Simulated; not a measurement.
**One shape, several levels: S2O (Disulfur monoxide)**

Aim: a comparison of 6 runs (HF/STO-3G, B2PLYP/STO-3G, BHLYP/STO-3G, UPBE/STO-3G, wB97M-V/STO-3G, UCCSD(T)/STO-3G) of S2O (Disulfur monoxide). 

The calculation is run with an electronic-structure code.

54 further runs of the same task are left out: 21 that didn't finish, 33 set aside as unsound or not needed.

**Experimental background.**

The species is the bent gas-phase molecule with the atom order S–S–O; all the values are compiled ones from reference works. Its geometry comes from infrared and microwave spectroscopy and is given under several definitions of structure, which treat zero-point vibration differently and so need not coincide. The S–O distance is 1.45621 ± 0.00013 Å as the equilibrium value r_e, 1.4554 ± 0.0003 Å in the mass-dependent structure r_m^ρ, 1.4586 ± 0.0019 Å in the substitution structure r_s and 1.457 ± 0.015 Å in the effective structure r_0 [4]. These span about 0.003 Å, and the gap of 0.0008 Å between r_e and r_m^ρ exceeds their combined uncertainties. For comparison with a computed energy minimum, r_e is the appropriate S–O distance, since the other three are not defined at the minimum. The S–S distance is 1.8840 ± 0.0002 Å (r_m^ρ), 1.8852 ± 0.0022 Å (r_s) and 1.887 ± 0.012 Å (r_0) [4], three values that agree within their uncertainties. Of these, r_m^ρ is designed to approximate the equilibrium distance most closely, but the S–O results show that it can depart from r_e by more than its quoted error. The S–S–O angle depends little on the definition: it is 117.876 ± 0.004° at equilibrium, 117.89 ± 0.01° for r_m^ρ, 117.91 ± 0.17° for r_s and 118.01 ± 0.43° for r_0 [4], while another compilation gives an r_0 angle of 118° [3].

The rotational constants from rotational spectroscopy, in the A-reduction, are A = 41915.44 MHz, B = 5059.1 MHz and C = 4507.16 MHz [6]. A second compilation lists A₀ = 1.398 cm⁻¹, B₀ = 0.169 cm⁻¹ and C₀ = 0.150 cm⁻¹ for the ground vibrational level [3], and the two sets agree after conversion of units, to the digits given. With B and C close together and A much larger, the molecule is a near-prolate asymmetric top. The total electric dipole moment is 1.47 D [5]. The first ionisation energy of the SSO isomer is 10.584 ± 0.005 eV [2]. The enthalpy of formation of the ideal gas from the elements at 0 K is −12.75 ± 0.25 kcal/mol [1]. This enthalpy includes the molecule's zero-point energy, roughly 3 kcal/mol, which has to be added to a static electronic energy, with the corresponding terms for the elements, before the two are compared.

Sources

[1] a printed reference work, on enthalpies of formation of small gas molecules
[2] a printed reference work, on ionisation energies of gas-phase atoms and small molecules
[3] a printed reference work, on rotational constants and geometry of small molecules
[4] a printed reference work, on Structures of small inorganic molecules from spectroscopy
[5] a printed reference work, on electric dipole moments of small molecules
[6] a printed reference work, on rotational and centrifugal distortion constants of asymmetric rotors

This is context; the session makes no direct comparison.

### 1 The structure to begin with

S2O: 3 atoms, total charge 0, spin state singlet. SMILES: `O=S=S`. The S3–S2 distance was set to 2.820 Å, away from the relaxed value.

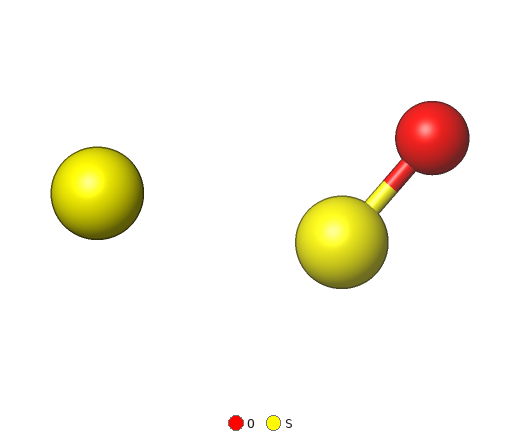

The structure, seen from a chosen angle (oxygen red, sulfur yellow).

### 2 A single-point energy at HF/STO-3G (run 1)

Contents of input.yaml:

```yaml
crystal:
  periodic: [false, false, false]
  atoms:
    - {symbol: O, position_ang: [1.206596, 1.600539, 0.888714]}
    - {symbol: S, position_ang: [1.284086, 0.191009, 0.544484]}
    - {symbol: S, position_ang: [-0.980740, -0.998510, -0.642110]}
basis:
  gaussian:
    orbitals: STO-3G
hamiltonian:
  xc: hf
accuracy: high
```

Launch:

```sh
dft run input.yaml --threads 1 --pin off --max-ram 3480MiB --events-out events.jsonl --progress --plain --runs-dir runs
```

Log:

```text
Warning: RAYON_NUM_THREADS=1 ignored (pool sized by the plan → 1); use --threads N
Functional definition: HF
  name "HF"
  exchange = exact_x
  correlation = 0
386 factors; integrals over basis functions are off by at most 2.5e-8 eV
mean field evaluation 1: about -23380.0690 eV, gradient 3.9e1 eV
mean field evaluation 2: about -23380.1061 eV, gradient 3.9e1 eV
mean field evaluation 4: about -23378.4912 eV, gradient 6.7e1 eV
mean field evaluation 8: about -23388.5012 eV, gradient 4.2e1 eV
mean field evaluation 16: about -23399.9354 eV, gradient 1.9e-4 eV
mean field evaluation 32: about -23399.4116 eV, gradient 1.2e0 eV
mean field evaluation 64: about -23399.7860 eV, gradient 1.0e0 eV
mean field evaluation 96: about -23399.4194 eV, gradient 8.4e-7 eV
mean field evaluation 128: about -23399.3493 eV, gradient 1.2e-1 eV
mean field evaluation 160: about -23386.4325 eV, gradient 1.7e1 eV
mean field evaluation 192: about -23399.9354 eV, gradient 3.9e-8 eV
mean field -23399.93539236 eV, -859.9317646233 hartree, gradient 1.7e-8 eV, S^2 0.000000; 6 other end points of the search recorded, 0 dependent functions left out
reference -23399.93539236 eV, -859.9317646233 hartree; 20, 20 occupied and 3, 3 virtual orbitals, 386 factors
Total energy: -23399.93539236 eV, -859.9317646233 hartree
```

Wall time 0.32 s (1 thread of Arm Neoverse V1, shared host).

### 3 A single-point energy at B2PLYP/STO-3G (run 2)

Contents of run.yaml:

```yaml
crystal:
  periodic: [false, false, false]
  atoms:
    - {symbol: O, position_ang: [1.206596, 1.600539, 0.888714]}
    - {symbol: S, position_ang: [1.284086, 0.191009, 0.544484]}
    - {symbol: S, position_ang: [-0.980740, -0.998510, -0.642110]}
basis:
  gaussian:
    orbitals: STO-3G
hamiltonian:
  xc: {name: B2PLYP}
correlation:
  frozen_orbitals: {O: 1, S: 5}
accuracy: high
```

Launch:

```sh
dft run run.yaml --threads 1 --pin off --max-ram 3480MiB --events-out events.jsonl --progress --plain --runs-dir runs
```

Log:

```text
Warning: RAYON_NUM_THREADS=1 ignored (pool sized by the plan → 1); use --threads N
Functional definition: B2PLYP
  name "B2PLYP"
  parameter a = 0.53
  parameter c = 0.27
  exchange = (1 - a)*b88_x + a*exact_x
  correlation = (1 - c)*lyp_c + c*(mp2_os + mp2_ss)
386 factors; integrals over basis functions are off by at most 2.5e-8 eV
mean field evaluation 1: about -23410.6952 eV, gradient 4.3e1 eV
mean field evaluation 2: about -23410.6995 eV, gradient 4.3e1 eV
mean field evaluation 4: about -23350.2245 eV, gradient 1.2e2 eV
mean field evaluation 8: about -23428.3486 eV, gradient 9.2e0 eV
mean field evaluation 16: about -23429.5596 eV, gradient 4.6e-6 eV
mean field evaluation 32: about -23429.4293 eV, gradient 1.2e0 eV
mean field evaluation 64: about -23415.9717 eV, gradient 6.1e0 eV
mean field -23429.55964979 eV, -861.0204360040 hartree, gradient 4.6e-8 eV, S^2 0.000000; 6 other end points of the search recorded, 0 dependent functions left out; unrestricted orbitals would lower it
11 core orbitals not correlated: weight in the atoms' cores, before any rotation towards them, 1.000 or more for the frozen orbitals, at most 0.000 for the correlated occupied ones
reference -23429.55966504 eV, -861.0204365643 hartree; 9, 9 occupied and 3, 3 virtual orbitals, 386 factors
second order -4.69741099 eV of doubles, -0.00000000 eV of singles
Total energy: -23430.82796601 eV, -861.0670457651 hartree
```

Run time: 3 s. Hardware: 1 thread of Arm Neoverse V1, shared host; peak memory 0.096 GiB.

Runs 3 to 5 aren't shown in full; the table further down has their settings and results.

### 4 The energy at UCCSD(T)/STO-3G (run 6)

Contents of molecule.yaml:

```yaml
crystal:
  periodic: [false, false, false]
  atoms:
    - {symbol: O, position_ang: [1.206596, 1.600539, 0.888714]}
    - {symbol: S, position_ang: [1.284086, 0.191009, 0.544484]}
    - {symbol: S, position_ang: [-0.980740, -0.998510, -0.642110]}
basis:
  gaussian:
    orbitals: STO-3G
magnetization:
  spin_polarized: true
  initial_magnetization: 0
correlation:
  method: ccsd_t
  frozen_orbitals: {O: 1, S: 5}
accuracy: high
scf:
  omitted_lower_state_checks: [cluster_reference, increment]
```

Launch:

```sh
dft run molecule.yaml --threads 1 --pin off --max-ram 3480MiB --events-out events.jsonl --progress --plain --runs-dir runs
```

Log:

```text
Warning: RAYON_NUM_THREADS=1 ignored (pool sized by the plan → 1); use --threads N
[... 20 lines left out ...]
11 core orbitals not correlated: weight in the atoms' cores, before any rotation towards them, 1.000 or more for the frozen orbitals, at most 0.000 for the correlated occupied ones
[... 55 lines left out ...]
Total energy: -23406.29187717 eV, -860.1653611316 hartree
Checks for a lower state left out: cluster_reference, increment
```

Wall time 2.4 s (1 thread of Arm Neoverse V1, shared host).

### 5 The series

| run | level | frozen core orbitals | energy (Eh) | wall time |
| --- | --- | --- | --- | --- |
| 1 | HF/STO-3G | – | -859.931765 | 0.32 s |
| 2 | B2PLYP/STO-3G | 11 | -861.067046 | 3 s |
| 3 | BHLYP/STO-3G | – | -861.448919 | 1.4 s |
| 4 | UPBE/STO-3G | – | -861.127118 | 9.9 s |
| 5 | wB97M-V/STO-3G | – | -861.549367 | 16 s |
| 6 | UCCSD(T)/STO-3G | 11 | -860.165361 | 2.4 s |

### 6 What came out

| quantity | value |
| --- | --- |
| run 6: total energy | -860.16536 Eh |
| run 6: correlation energy (11 core orbitals frozen) | -84.9 mEh |
| run 6: (T) correction | -1.22 mEh |
| run 6: ⟨S²⟩ of the reference determinant | 1.911 |
| run 6: T1 diagnostic | 0.042 |

In words: Totals of different functionals can't be ranked against each other. In run 2 the log says that unrestricted orbitals would lower the reference, so the values rest on an unstable closed-shell determinant (other closed-shell runs at this shape may share the fault). In runs 1, 2, 3, 4, 5, 6 the basis is minimal, so the values are rough. Spin contamination of the reference: run 6 ⟨S²⟩ = 1.91, run 4 ⟨S²⟩ = 1.28. Where it is this large, the reference is a mixture of spin states, and values that rest on it are in doubt. All runs together took 33 s, the longest 16 s.
